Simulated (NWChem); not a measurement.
**B3LYP/def2-TZVP run of GeH4 (germane)**

Aim: the vertical ionisation energy of GeH4 (germane) at B3LYP/def2-TZVP, from 2 runs. 

The calculation is run with NWChem 7.3.0.

2 further runs of the same task are left out: 2 set aside as unsound or not needed.

**What is known from experiment.**

All the values below are taken from reference works and serve as general checks on a calculation rather than fine tests.

The Ge-H bond length of the tetrahedral molecule is given as 1.5251 Å, from infrared and Raman spectroscopy [2], and as 1.527 Å [1]. The two differ by about 0.002 Å, so either can serve as the reference for a computed geometry.

The fundamentals from vibrational spectroscopy are ν1 (a1) at 2106 cm⁻¹, ν2 (e) at 930.9 cm⁻¹, ν3 (t2) at 2113.6 cm⁻¹ and ν4 (t2) at 819.3 cm⁻¹ [3]. The antisymmetric stretch is also listed at 2114 cm⁻¹ [1]. In these older values the two stretches lie about 8 cm⁻¹ apart; later high-resolution work puts them closer still, within roughly 1 cm⁻¹, so their order is a poor test of a harmonic calculation. Against a static calculation, zero-point motion lengthens the bond by roughly 0.01 Å, and anharmonicity lowers the stretching fundamentals by roughly 80 cm⁻¹ from their harmonic values.

Soft X-ray absorption shows Ge 3p excitation lines at 124.7 and 129.7 eV [4]. These compare with energies of core-excited states, not with ground-state orbital energies.

The ⁷³Ge NMR shift is −283.7 ppm relative to Me4Ge [5], probably measured in the liquid or in solution rather than in the gas, so it is only a rough guide for the free molecule; a computed counterpart needs the shielding of both molecules at the same level of theory.

Two energies call for caution. The proton affinity, for formation of GeH5⁺, is 166.2 kcal/mol from work of 1980 [6]; it is tied to the scale of its time, and the later scale is higher. The first ionisation potential is listed as 11.33 eV [6], an old onset value well above the adiabatic threshold of about 10.5 eV from later photoionisation work, and it is not a sound reference for an adiabatic calculation.

Sources

[1] a printed reference work, on XH stretching frequencies of simple hydrides
[2] a printed reference work, on gas-phase molecular structures, bond lengths and angles
[3] a printed reference work, on vibrational frequencies of small polyatomic molecules
[4] a printed reference work, on synchrotron absorption and photoionization spectroscopy of molecules
[5] a printed reference work, on NMR chemical shifts of germanium, tin and lead
[6] a printed reference work, on gas-phase ion energetics and ionization potentials

The runs below aren't set against these values.

### Step 1. The molecule

The species is GeH4 (5 atoms), meant as a singlet with charge 0. SMILES: `[GeH4]`. The coordinates come from a PBE0-D4/def2-TZVP relaxation.

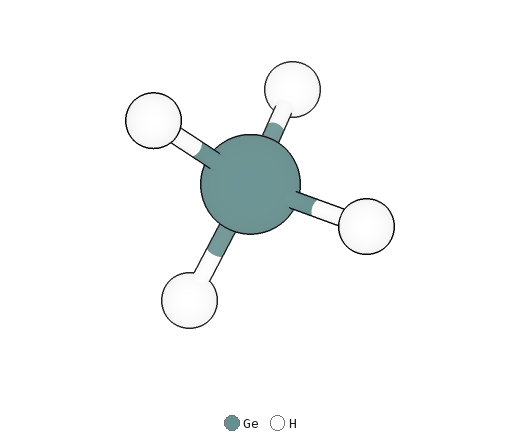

The structure, seen from a chosen angle (germanium teal, hydrogen white).

### Step 2. The energy at B3LYP/def2-TZVP

Input file nw.nw:

```
start nw
memory total 2200 mb
charge 0

geometry noautosym nocenter noautoz
 Ge       0.000100       0.000100       0.000000
 H        1.148100      -0.756300       0.680600
 H       -1.238800      -0.030000       0.904200
 H       -0.329200      -0.669100      -1.340600
 H        0.419800       1.455400      -0.244100
end

basis spherical bse
 * library def2-TZVP
end

dft
 xc b3lyp
 grid fine
 convergence energy 1e-08
 maxiter 100
 mulliken
 noprint "final vectors analysis"
end

task dft energy
```

On the command line:

```bash
$ nwchem nw.nw > nw.out
```

The log of the run:

```text
[...]
          Wavefunction type:  closed shell.
          No. of atoms     :     5
          No. of electrons :    36
[...]
          Charge           :     0
          Spin multiplicity:     1
[...]
          AO basis - number of functions:    72
[...]
              XC Information
              --------------
                         B3LYP Method XC Potential
                     Hartree-Fock (Exact) Exchange  0.200
                        Slater Exchange Functional  0.800 local
                    Becke 1988 Exchange Functional  0.720 non-local
              Lee-Yang-Parr Correlation Functional  0.810
                  VWN I RPA Correlation Functional  0.190 local
[...]
 d= 0,ls=0.0,diis     1  -2079.4236541606 -2.12D+03  4.31D-03  4.03D-01     2.0
[...]
 d= 0,ls=0.0,diis     7  -2079.4417405335 -6.97D-10  7.16D-08  5.58D-12     9.8
         Total DFT energy =    -2079.441740533528
      One electron energy =    -2987.355463307536
           Coulomb energy =      943.043847483486
    Exchange-Corr. energy =      -80.550552199202
 Nuclear repulsion energy =       45.420427489725
[...]
      Total Density - Mulliken Population Analysis
     ---------------------------------------------
    Atom       Charge   Shell Charges
 -----------   ------   -------------------------------------------------------
    1 Ge  32    31.93   2.00  2.00  1.17  0.79  0.90  0.51  5.98  4.46  1.54  1.53  0.91  8.83  1.10  0.11  0.07  0.01
    2 H    1     1.02   0.24  0.54  0.23  0.01
    3 H    1     1.02   0.24  0.54  0.23  0.01
    4 H    1     1.02   0.24  0.54  0.23  0.01
    5 H    1     1.02   0.24  0.54  0.23  0.01
[...]
```

Wall time 11 s (1 thread of Intel Xeon 6975P-C (Granite Rapids), shared host); peak memory 0.11 GiB.

### Step 3. The doublet cation, same level

Input file geh4.nw:

```
start geh4
title "GeH4 B3LYP"
memory stack 880 mb heap 220 mb global 1100 mb
charge 1

geometry units angstrom noautosym nocenter noautoz
Ge     0.000100     0.000100     0.000000
H      1.148100    -0.756300     0.680600
H     -1.238800    -0.030000     0.904200
H     -0.329200    -0.669100    -1.340600
H      0.419800     1.455400    -0.244100
end

basis spherical bse
Ge library def2-TZVP
H library def2-TZVP
end

dft
xc b3lyp
mult 2
grid fine
convergence energy 1e-08
maxiter 100
mulliken
print low
end

task dft energy
```

On the command line:

```bash
$ nwchem geh4.nw > geh4.out
```

The log of the run:

```text
[...]
 d= 0,ls=0.0,diis     1  -2078.3737725792 -2.12D+03  1.62D-02  4.80D+00     2.4
[...]
 d= 0,ls=0.5,diis    57  -2078.9930637615 -7.75D-09  4.78D-07  3.91D-08    96.9
[...]
         Total DFT energy =    -2078.993063774483
      One electron energy =    -2976.454964427950
           Coulomb energy =      932.275477412431
    Exchange-Corr. energy =      -80.234004248689
 Nuclear repulsion energy =       45.420427489725
[...]
      Total Density - Mulliken Population Analysis
     ---------------------------------------------
    Atom       Charge   Shell Charges
 -----------   ------   -------------------------------------------------------
    1 Ge  32    31.78   2.00  2.00  1.17  0.78  0.99  0.51  5.98  4.46  1.55  1.47  0.74  8.83  1.10  0.10  0.08  0.01
    2 H    1     0.81   0.22  0.50  0.08  0.01
    3 H    1     0.81   0.22  0.50  0.08  0.01
    4 H    1     0.81   0.22  0.50  0.08  0.01
    5 H    1     0.81   0.22  0.50  0.08  0.01
[...]
      <S2> =      0.7593 (Exact =     0.7500)
[...]
```

Wall time 99 s (1 thread of Intel Xeon 6975P-C (Granite Rapids), shared host); peak memory 0.12 GiB.

### Step 4. What came out

At B3LYP/def2-TZVP:

```
                                          quantity           value
                        singlet GeH4: total energy  -2079.44174 Eh
                       singlet GeH4: dipole moment          0.00 D
                      doublet cation: total energy  -2078.99306 Eh
                              doublet cation: ⟨S²⟩           0.759
vertical ionisation energy (to the doublet cation)       12.209 eV
```

What this shows: The vertical ionisation energy comes to 12.21 eV (1178 kJ/mol).
